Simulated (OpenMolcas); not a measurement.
**SOF2 (thionyl fluoride) at B97-2/ANO-R2 (sfX2C)**

Aim: the vertical electron affinity of SOF2 (thionyl fluoride) at B97-2/ANO-R2 (sfX2C), from 2 runs. 

Program for the calculation: OpenMolcas 26.06.

**Experimental background.**

Rotational spectroscopy of the gas gives, in the A-reduction, $A = 8614.8$ MHz, $B = 8356.95$ MHz and $C = 4952.94$ MHz, as compiled in a reference work [4]. These constants include vibrational averaging, which usually leaves them a few tenths of a percent below those of the static equilibrium structure. That difference far exceeds the last digits quoted, so a calculation without vibrational corrections should not be judged by them.

The molecule is pyramidal, with sulfur at the apex. Compiled bond lengths are $141.2$ pm for S–O [1] and $1.585 \pm 0.005$ Å for S–F [2]. The F–S–O angle is $106.8^\circ$ [1] and the F–S–F angle $92.8 \pm 1^\circ$ [2]. A rigid molecule built from these four values, with the most abundant isotopes, reproduces the three rotational constants to roughly $0.1\,\%$. This shows that the figures are mutually consistent, but not that they are independent.

The total dipole moment is $1.63$ D, also a compiled value [3]. By symmetry it lies in the mirror plane that contains the S–O bond.

The F 1s binding energy depends most on an outside calibration. Gas-phase photoelectron spectroscopy with Mg K$\alpha$ radiation puts it at $693.6$ eV, on a scale where F 1s of CHF$_3$ lies at $694.4$ eV [5]. Any revision of that reference moves the value equally. A Hartree–Fock orbital energy omits the relaxation around the core hole and so overestimates the binding energy.

Sources

[1] a printed reference work, on bond angles and electron pair repulsion in molecules
[2] a printed reference work, on bond lengths and angles of inorganic molecules
[3] a printed reference work, on dielectric and dipole properties of inorganic substances
[4] a printed reference work, on rotational and centrifugal distortion constants of asymmetric rotors
[5] a printed reference work, on fluorine core-level binding energies from photoelectron spectroscopy

This is context; the session makes no direct comparison.

### Step 1. Starting point

SOF2 has 4 atoms, charge 0, and is taken as a singlet. As SMILES, `O=S(F)F`. The shape is that of a PBE0-D4/def2-TZVP optimisation.

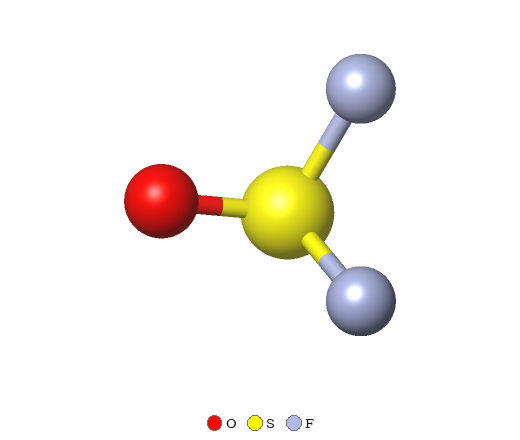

Viewed from a chosen angle; oxygen red, sulfur yellow, fluorine light blue.

### Step 2. A single-point energy at B97-2/ANO-R2 (sfX2C)

Contents of job.input:

```
* F2OS Kohn-Sham DFT
>>> EXPORT MOLCAS_PRINT=2

&GATEWAY
  Coord
  4
  angstrom
  O        0.932400       0.066600      -1.017800
  S       -0.151300      -0.426200      -0.245700
  F       -1.124400       0.804200       0.000400
  F        0.343300      -0.444600       1.263100
  Basis=ANO-R2
  Group=NoSym
  RX2C

&SEWARD
  Expert

&SCF
  KSDFT=HYB_GGA_XC_B97_2
  PrOrbitals=0
```

Launch:

```bash
export MOLCAS_MEM=1860
pymolcas job.input > job.log
```

The log of the run:

```text
--- Start Module: gateway ---
[...]
--- Stop Module: gateway /rc=_RC_ALL_IS_WELL_ ---
--- Start Module: seward ---
[...]
 ###    WARNING:  EXPERT option is ON!                                       ###
 ###############################################################################
               SEWARD will generate:
[...]
      Basis functions          138
--- Stop Module: seward /rc=_RC_ALL_IS_WELL_ ---
[...]
--- Start Module: scf ---
[...]
       Convergence after  13 Iterations
[...]
::    Total KS-DFT energy                            -674.5064070248
[...]
      Total spin, S                                     0.0000000000
[...]
      Total electronic charge=   42.000000
      Total            charge=   -0.000000
[...]
      Dipole Moment (debye):
      Origin of the operator (angstrom)=   -0.0554   -0.0666   -0.0015
                   X= -1.1381E+00               Y= -1.2657E+00               Z=  7.0508E-02           Total=  1.7036E+00
      Quadrupole Moment (debye*angstrom):
[...]
--- Stop Module: scf /rc=_RC_ALL_IS_WELL_ ---
[...]
```

Wall time 48 s (1 thread of Arm Neoverse V1, shared host); peak memory 1.1 GiB.

### Step 3. The doublet anion

Contents of job.inp:

```
>>> EXPORT MOLCAS_PRINT=2
&GATEWAY
Coord
4
angstrom
O        0.932400       0.066600      -1.017800
S       -0.151300      -0.426200      -0.245700
F       -1.124400       0.804200       0.000400
F        0.343300      -0.444600       1.263100
Basis
ANO-R2
Group
NoSym
RX2C
&SEWARD
Expert
&SCF
UHF
Charge
-1
Spin
2
KSDFT
HYB_GGA_XC_B97_2
PrOrbitals
0
```

Launch:

```bash
export MOLCAS_MEM=1860
pymolcas job.inp > job.log
```

The log of the run:

```text
--- Start Module: gateway ---
[...]
--- Stop Module: gateway /rc=_RC_ALL_IS_WELL_ ---
--- Start Module: seward ---
[...]
 ###    WARNING:  EXPERT option is ON!                                       ###
 ###############################################################################
               SEWARD will generate:
[...]
      Basis functions          138
--- Stop Module: seward /rc=_RC_ALL_IS_WELL_ ---
[...]
--- Start Module: scf ---
[...]
       Convergence after  18 Iterations
[...]
::    Total KS-DFT energy                            -674.4480336828
[...]
      Total spin, S                                     0.5022906387
[...]
      Total electronic charge=   43.000000
      Total            charge=   -1.000000
[...]
      Dipole Moment (debye):
      Origin of the operator (angstrom)=   -0.0554   -0.0666   -0.0015
                   X= -1.0720E+00               Y= -4.1487E-02               Z=  1.2049E+00           Total=  1.6133E+00
      Center of Charge (angstrom)
[...]
--- Stop Module: scf /rc=_RC_ALL_IS_WELL_ ---
[...]
```

Run time: 67 s. Hardware: 1 thread of Arm Neoverse V1, shared host; peak memory 1.1 GiB.

### Step 4. Outcome

Level: B97-2/ANO-R2 (sfX2C).

```
                                         quantity          value
                       singlet SOF2: total energy  -674.50641 Eh
                      singlet SOF2: dipole moment         1.70 D
                        singlet SOF2: HOMO energy       -9.43 eV
                        singlet SOF2: LUMO energy       -1.18 eV
                      singlet SOF2: HOMO–LUMO gap        8.25 eV
                      doublet anion: total energy  -674.44803 Eh
doublet anion: HOMO energy (highest over α and β)        4.34 eV
 doublet anion: LUMO energy (lowest over α and β)        6.52 eV
                              doublet anion: ⟨S²⟩          0.755
vertical electron affinity (to the doublet anion)      -1.588 eV
```

The anion lies 1.59 eV (37 kcal/mol) above the neutral: the electron isn't bound at this level, and such a value depends on the basis. Without diffuse functions anions come out too high. The HOMO (doublet anion) lies at positive energy, 4.34 eV; only total energies tell whether the electron is bound.
